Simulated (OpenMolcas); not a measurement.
**SOF2 (thionyl fluoride): a chain of runs**

We compute the energy (HF/ANO-S-MB), then the energy (CASSCF(4,4)/ANO-S-VTZP), then a single-point energy (CASPT2(4,4)/ANO-S-VTZP) of SOF2 (thionyl fluoride). 

The results are computed with OpenMolcas 26.06.

**Experimental background.**

Rotational spectroscopy of the gas gives, in the A-reduction, $A = 8614.8$ MHz, $B = 8356.95$ MHz and $C = 4952.94$ MHz, as compiled in a reference work [4]. These constants include vibrational averaging, which usually leaves them a few tenths of a percent below those of the static equilibrium structure. That difference far exceeds the last digits quoted, so a calculation without vibrational corrections should not be judged by them.

The molecule is pyramidal, with sulfur at the apex. Compiled bond lengths are $141.2$ pm for S–O [1] and $1.585 \pm 0.005$ Å for S–F [2]. The F–S–O angle is $106.8^\circ$ [1] and the F–S–F angle $92.8 \pm 1^\circ$ [2]. A rigid molecule built from these four values, with the most abundant isotopes, reproduces the three rotational constants to roughly $0.1\,\%$. This shows that the figures are mutually consistent, but not that they are independent.

The total dipole moment is $1.63$ D, also a compiled value [3]. By symmetry it lies in the mirror plane that contains the S–O bond.

The F 1s binding energy depends most on an outside calibration. Gas-phase photoelectron spectroscopy with Mg K$\alpha$ radiation puts it at $693.6$ eV, on a scale where F 1s of CHF$_3$ lies at $694.4$ eV [5]. Any revision of that reference moves the value equally. A Hartree–Fock orbital energy omits the relaxation around the core hole and so overestimates the binding energy.

Sources

[1] a printed reference work, on bond angles and electron pair repulsion in molecules
[2] a printed reference work, on bond lengths and angles of inorganic molecules
[3] a printed reference work, on dielectric and dipole properties of inorganic substances
[4] a printed reference work, on rotational and centrifugal distortion constants of asymmetric rotors
[5] a printed reference work, on fluorine core-level binding energies from photoelectron spectroscopy

The runs below aren't set against these values.

**1. The system as given**

SOF2 has 4 atoms, charge 0, and is taken as a singlet. SMILES: `O=S(F)F`. Geometry: relaxed at PBE0-D4/def2-TZVP.

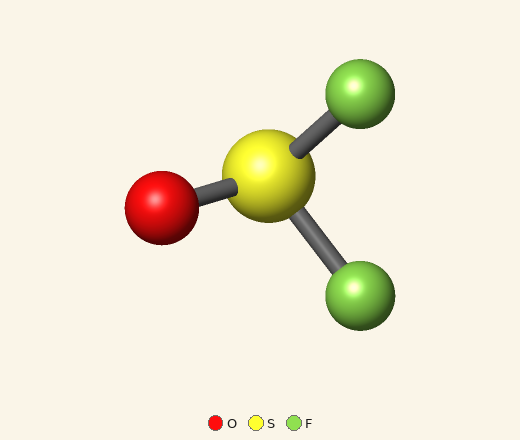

The structure, seen from a chosen angle (oxygen red, sulfur yellow, fluorine green).

**2. The energy at HF/ANO-S-MB (run 1)**

Contents of step1.input:

```
&GATEWAY
 Coord
 4
 angstrom
 O        0.932400       0.066600      -1.017800
 S       -0.151300      -0.426200      -0.245700
 F       -1.124400       0.804200       0.000400
 F        0.343300      -0.444600       1.263100
 Basis=ANO-S-MB
 Group=NoSym

&SEWARD

&SCF
 PrOrbitals=0
```

Started as:

```sh
export MOLCAS_MEM=1860
pymolcas step1.input > step1.log
```

Output:

```text
--- Start Module: gateway ---
[...]
--- Stop Module: gateway /rc=_RC_ALL_IS_WELL_ ---
--- Start Module: seward ---
[...]
      Basis functions           24
--- Stop Module: seward /rc=_RC_ALL_IS_WELL_ ---
--- Start Module: scf ---
[...]
       Convergence after  12 Iterations
[...]
::    Total SCF energy                               -670.7031628091
[...]
      Total spin, S                                     0.0000000000
[...]
      Total electronic charge=   42.000000
      Total            charge=   -0.000000
[...]
      Dipole Moment (debye):
      Origin of the operator (angstrom)=   -0.0554   -0.0666   -0.0015
                   X= -1.5798E+00               Y= -1.9810E+00               Z= -1.2338E-01           Total=  2.5368E+00
      Quadrupole Moment (debye*angstrom):
[...]
--- Stop Module: scf /rc=_RC_ALL_IS_WELL_ ---
[...]
```

It took 1.8 s on 1 thread of Arm Neoverse V1, shared host; peak memory 0.37 GiB.

**3. The energy at CASSCF(4,4)/ANO-S-VTZP (RICD fitting) (run 2)**

Contents of step2.input:

```
&GATEWAY
  Coord
  4
  angstrom
  O        0.932400       0.066600      -1.017800
  S       -0.151300      -0.426200      -0.245700
  F       -1.124400       0.804200       0.000400
  F        0.343300      -0.444600       1.263100
  Basis
  ANO-S-MB
  Group
  NoSym

&SEWARD

&RASSCF
  FileOrb
  $CurrDir/step1.ScfOrb
  Spin
  1
  Nactel
  4 0 0
  Inactive
  19
  Ras2
  4
  OrbListing
  Nothing
>>> COPY $Project.RunFile RUNFIL1
>>> COPY $Project.RasOrb INPORB

&GATEWAY
  Coord
  4
  angstrom
  O        0.932400       0.066600      -1.017800
  S       -0.151300      -0.426200      -0.245700
  F       -1.124400       0.804200       0.000400
  F        0.343300      -0.444600       1.263100
  Basis
  ANO-S-VTZP
  Group
  NoSym
  RICD

&SEWARD
>>> COPY $Project.RunFile RUNFIL2

&EXPBAS

&RASSCF
  FileOrb
  $Project.ExpOrb
  Spin
  1
  Nactel
  4 0 0
  Inactive
  19
  Ras2
  4
  OrbListing
  Nothing
  OrbAppear
  Compact
```

Started as:

```sh
export MOLCAS_MEM=1860
pymolcas step2.input > step2.log
```

Output:

```text
--- Start Module: gateway ---
[...]
--- Stop Module: gateway /rc=_RC_ALL_IS_WELL_ ---
[...]
      Basis functions           24
[...]
      Number of active orbitals                  4
[...]
      Spin quantum number                      0.0
[...]
      Active orbitals                            4
[...]
      Number of CSFs                            20
[...]
      Number of root(s) required                 1
[...]
      Convergence after 16 iterations
[...]
      printout of CI-coefficients larger than  0.05 for root  1
      energy=    -670.759801
      conf/sym  1111     Coeff  Weight
             1  2200  -0.96962 0.94017
             6  2020   0.07665 0.00587
             8  2002   0.09166 0.00840
            10  udud  -0.16860 0.02843
            12  0220   0.09570 0.00916
            14  0202   0.08148 0.00664
      Natural orbitals and occupation numbers for root  1
      sym 1:   1.937775   1.940727   0.060695   0.060803
      ************************************************************************************************************************
      *                                                    Final results                                                     *
[...]
::    RASSCF root number  1 Total energy:   -670.75980098
[...]
      Basis functions           96
[...]
--- Start Module: expbas ---
[...]
--- Stop Module: expbas /rc=_RC_ALL_IS_WELL_ ---
--- Start Module: rasscf ---
[...]
      Convergence after 20 iterations
[...]
      Natural orbitals and occupation numbers for root  1
      sym 1:   1.976835   1.978654   0.018362   0.026149
      ************************************************************************************************************************
      *                                                    Final results                                                     *
[...]
::    RASSCF root number  1 Total energy:   -671.36964887
[...]
      Total electronic charge=   42.000000
      Total            charge=   -0.000000
[...]
      Dipole Moment (debye):
      Origin of the operator (angstrom)=   -0.0554   -0.0666   -0.0015
                   X= -1.4516E+00               Y= -1.4506E+00               Z=  2.5209E-01           Total=  2.0676E+00
      Quadrupole Moment (debye*angstrom):
[...]
--- Stop Module: rasscf /rc=_RC_ALL_IS_WELL_ ---
[...]
```

Run time: 11 s. Hardware: 1 thread of Arm Neoverse V1, shared host; peak memory 0.37 GiB.

**4. The energy at CASPT2(4,4)/ANO-S-VTZP (RICD fitting, ipea shift 0.25 Eh, pt2 variant SS) (run 3)**

Contents of step3.input:

```
&gateway
coord
4
angstrom
O        0.932400       0.066600      -1.017800
S       -0.151300      -0.426200      -0.245700
F       -1.124400       0.804200       0.000400
F        0.343300      -0.444600       1.263100
basis
ANO-S-VTZP
group
NoSym
ricd
&seward
&rasscf
fileorb
$CurrDir/step2.RasOrb
spin
1
nactel
4 0 0
inactive
19
ras2
4
orblisting
Nothing
orbappear
Compact
&caspt2
imaginary
0.2
```

Started as:

```sh
export MOLCAS_MEM=1860
pymolcas step3.input > step3.log
```

Output:

```text
--- Start Module: gateway ---
[...]
--- Stop Module: gateway /rc=_RC_ALL_IS_WELL_ ---
[...]
      Basis functions           96
[...]
--- Start Module: rasscf ---
[...]
      Number of active orbitals                  4
[...]
      Spin quantum number                      0.0
[...]
      Active orbitals                            4
[...]
      Number of CSFs                            20
[...]
      Number of root(s) required                 1
[...]
      Convergence after  4 iterations
[...]
      printout of CI-coefficients larger than  0.05 for root  1
      energy=    -671.369649
      conf/sym  1111     Coeff  Weight
             1  2200   0.98887 0.97786
             8  2002  -0.06253 0.00391
            10  udud   0.10192 0.01039
            14  0202  -0.06198 0.00384
      Natural orbitals and occupation numbers for root  1
      sym 1:   1.976835   1.978654   0.018362   0.026149
      ************************************************************************************************************************
      *                                                    Final results                                                     *
[...]
::    RASSCF root number  1 Total energy:   -671.36964888
[...]
      Total electronic charge=   42.000000
      Total            charge=   -0.000000
[...]
      Dipole Moment (debye):
      Origin of the operator (angstrom)=   -0.0554   -0.0666   -0.0015
                   X= -1.4516E+00               Y= -1.4506E+00               Z=  2.5209E-01           Total=  2.0676E+00
      Quadrupole Moment (debye*angstrom):
[...]
--- Stop Module: rasscf /rc=_RC_ALL_IS_WELL_ ---
[...]
--- Start Module: caspt2 ---
[...]
      E2 (Variational):          -0.7781320204
      Total energy:            -672.1477808955
[...]
      Reference weight:           0.83951
[...]
::    CASPT2 Root  1     Total energy:   -672.14778090
[...]
--- Stop Module: caspt2 /rc=_RC_ALL_IS_WELL_ ---
[...]
```

Wall time 6.6 s (1 thread of Arm Neoverse V1, shared host); peak memory 0.089 GiB.

**5. What came out**

| quantity | value |
| --- | --- |
| run 1, HF/ANO-S-MB: total energy | -670.70316 Eh |
| run 1, HF/ANO-S-MB: dipole moment | 2.54 D |
| run 1, HF/ANO-S-MB: HOMO energy | -13.66 eV |
| run 1, HF/ANO-S-MB: LUMO energy | 2.31 eV |
| run 1, HF/ANO-S-MB: HOMO–LUMO gap | 15.97 eV |
| run 2, CASSCF(4,4)/ANO-S-VTZP: total energy | -671.36965 Eh |
| run 2, CASSCF(4,4)/ANO-S-VTZP: dipole moment (CASSCF density) | 2.07 D |
| run 3, CASPT2(4,4)/ANO-S-VTZP: total energy | -672.14778 Eh |
| run 3, CASPT2(4,4)/ANO-S-VTZP: dipole moment (CASSCF density) | 2.07 D |

In words: Mulliken charges (run 1, HF/ANO-S-MB) run from -0.68 on O1 to +1.50 on S2.
